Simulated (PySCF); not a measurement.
# doublet [SiH2]+ at 6 levels

We compute a comparison of 6 runs (UHF/STO-3G, UHF/3-21G, UB3LYP/6-31G*, U-wB97M-V/aug-cc-pVTZ, UB2PLYP/aug-cc-pVTZ, USCS-MP2/aug-cc-pVTZ) of doublet [SiH2]+. 

The results are computed with PySCF 2.14.0.

2 further runs of the same task are left out: 2 set aside as unsound or not needed.

**What is known from experiment.**

Silylene is a bent molecule with a singlet ground state, in which silicon keeps a lone pair of largely s character and binds the two hydrogens mainly through its p orbitals, so that the H–Si–H angle lies close to a right angle. Reference works give this angle as 92.5° [1] and, for the effective r₀ structure, 92.1° [4]; the Si–H bond length is given as 0.1516 nm [1].

The compiled rotational constants of the ground vibrational level are A₀ = 8.096 cm⁻¹, B₀ = 7.021 cm⁻¹ and C₀ = 3.700 cm⁻¹ [4]. Zero-point motion lowers them slightly, by roughly 2% or less, from the constants of the static equilibrium geometry.

The lone pair also governs the lowest singlet excitation, Ã ¹B₁ ← X̃¹A₁, which promotes one of its electrons into the empty out-of-plane p orbital. Laser-induced fluorescence in silane or disilane plasmas uses excitation at 580 nm [5]. This wavelength pumps a single vibronic band, and is neither an absorption maximum nor a vertical excitation energy.

For the energy of forming the molecule from the elements, a reference work gives an enthalpy of 273 ± 2 kJ/mol for the singlet at 298 K [3]. Older compiled values are lower: kinetic work is quoted at 243, 248, 254 ± 5 and 256 ± 5 kJ/mol [1], and another compilation gives 245.2 ± 15 kJ/mol at 298 K [2]. Later work supports a value near 273 kJ/mol, which is therefore the one to set beside a calculation. The comparison requires the singlet state, since the triplet lies well above it. As compiled figures, these values suit a general check of structure and energetics better than a fine test of method.

Sources

[1] a printed reference work, on structures and heats of formation of silylenes
[2] a printed reference work, on heats of formation of free radicals
[3] a printed reference work, on enthalpies of formation of free radicals
[4] a printed reference work, on rotational constants and geometry of small molecules
[5] a printed reference work, on laser-induced fluorescence detection of plasma species

This is context; the session makes no direct comparison.

## Step 1: The molecule

[SiH2]+ has 3 atoms, charge +1, and is taken as a doublet. SMILES of the parent species: `[SiH2]`. Geometry: relaxed at PBE0-D4/def2-TZVP. That shape belongs to the parent species and isn't relaxed for this state.

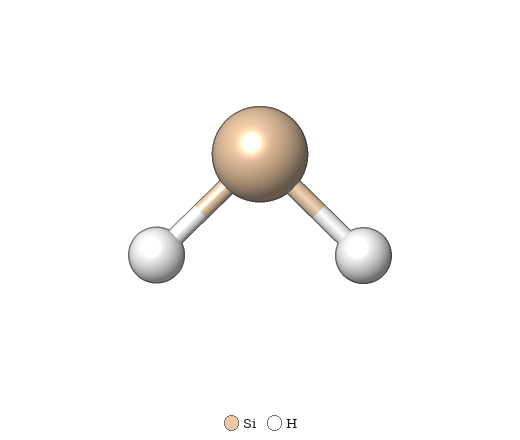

Viewed from a chosen angle; silicon light orange, hydrogen white.

## Step 2: A single-point energy at UHF/STO-3G (run 1)

The input, start.xyz:

```xyz
3
H2Si
Si    -0.491200     0.468600    -0.213600
H      0.840300     0.578600     0.522500
H     -0.349100    -1.047200    -0.308900
```

The input, calc.py:

```python
from pyscf import gto

mol = gto.M(
    atom='start.xyz',
    basis='sto-3g',
    verbose=3,
    charge=1,
    max_memory=1860,
    spin=1,
)

hf = mol.UHF()
hf.conv_tol = 1e-10
hf.kernel()
if not hf.converged:
    hf = hf.newton().run(hf.mo_coeff, hf.mo_occ)

etot = hf.e_tot
print('E = %.10f Eh' % etot)
```

Command:

```bash
$ OMP_NUM_THREADS=1 python calc.py
```

Output:

```text
converged SCF energy = -286.444843813986  <S^2> = 0.75443234  2S+1 = 2.0044274
E = -286.4448438140 Eh
```

Run time: 0.77 s. Hardware: 1 thread of Arm Neoverse V1, shared host; peak memory 0.12 GiB.

## Step 3: A single-point energy at UHF/3-21G (run 2)

The input, input.py:

```python
from pyscf import gto

system = gto.M(
    atom='''
Si    -0.928233     0.885526    -0.403646
H      1.587937     1.093396     0.987382
H     -0.659703    -1.978921    -0.583736
''',
    max_memory=1860,
    verbose=3,
    spin=1,
    basis='3-21g',
    unit='bohr',
    charge=1,
)

mf = system.UHF()
mf.conv_tol = 1e-10
mf.kernel()
if not mf.converged:
    mf = mf.newton().run(mf.mo_coeff, mf.mo_occ)

etot = mf.e_tot
print('Final energy', etot)
```

Command:

```bash
$ OMP_NUM_THREADS=1 python input.py
```

Output:

```text
converged SCF energy = -288.172447173277  <S^2> = 0.75317717  2S+1 = 2.0031747
Final energy -288.1724471732773
```

Wall time 0.79 s (1 thread of Arm Neoverse V1, shared host); peak memory 0.12 GiB.

Runs 3 to 5 aren't shown in full; the table further down has their settings and results.

## Step 4: The energy at USCS-MP2/aug-cc-pVTZ (run 6)

The input, calc.py:

```python
from pyscf import gto, scf, mp

mol = gto.Mole()
mol.atom = [
    ('Si', (-0.491200, 0.468600, -0.213600)),
    ('H', (0.840300, 0.578600, 0.522500)),
    ('H', (-0.349100, -1.047200, -0.308900)),
]
mol.spin = 1
mol.basis = 'aug-cc-pvtz'
mol.max_memory = 1860
mol.charge = 1
mol.verbose = 3
mol.build()

calc0 = scf.UHF(mol)
calc0.conv_tol = 1e-10
calc0.kernel()
if not calc0.converged:
    calc0 = calc0.newton().run(calc0.mo_coeff, calc0.mo_occ)

pt = mp.MP2(calc0, frozen=5).run()
e_tot = calc0.e_tot + 1.2 * pt.e_corr_os + pt.e_corr_ss / 3
print('Final energy', e_tot)
```

Command:

```bash
$ OMP_NUM_THREADS=1 python calc.py
```

Output:

```text
converged SCF energy = -289.721232866806  <S^2> = 0.76092451  2S+1 = 2.0108948
E(UMP2) = -289.799517596743  E_corr = -0.0782847299376349
E(SCS-UMP2) = -289.809075850488  E_corr = -0.0878429836827986
Final energy -289.8090758504883
```

Wall time 3.3 s (1 thread of Arm Neoverse V1, shared host); peak memory 0.21 GiB.

## Step 5: All runs side by side

```tsv
run	level	integration grid	nlc grid	energy (Eh)	HOMO energy (eV)	LUMO energy (eV)	⟨S²⟩	wall time
1	UHF/STO-3G	–	–	-286.444844	-17.99	-5.52	0.754	0.77 s
2	UHF/3-21G	–	–	-288.172447	-18.98	-7.87	0.753	0.79 s
3	UB3LYP/6-31G* (spherical functions)	5	–	-290.264266	-15.62	-12.25	0.752	2.7 s
4	U-wB97M-V/aug-cc-pVTZ	5	1	-290.244641	-17.73	-9.95	0.752	42 s
5	UB2PLYP/aug-cc-pVTZ	5	–	-290.151315	-16.98	-10.44	0.757	12 s
6	USCS-MP2/aug-cc-pVTZ	–	–	-289.809076	-19.11	-7.72	0.761	3.3 s
```

## Step 6: What came out

| quantity | value |
| --- | --- |
| run 6: total energy | -289.80908 Eh |
| run 6: HOMO energy (Hartree–Fock orbitals) (highest over α and β) | -19.11 eV |
| run 6: LUMO energy (Hartree–Fock orbitals) (lowest over α and β) | -7.72 eV |
| run 6: correlation energy (5 core orbitals frozen) | -87.8 mEh |
| run 6: ⟨S²⟩ of the reference determinant | 0.761 |

**Reading.** Totals of different functionals can't be ranked against each other. In run 1 the basis is minimal, so the values are rough. All runs together took 62 s, the longest 42 s.
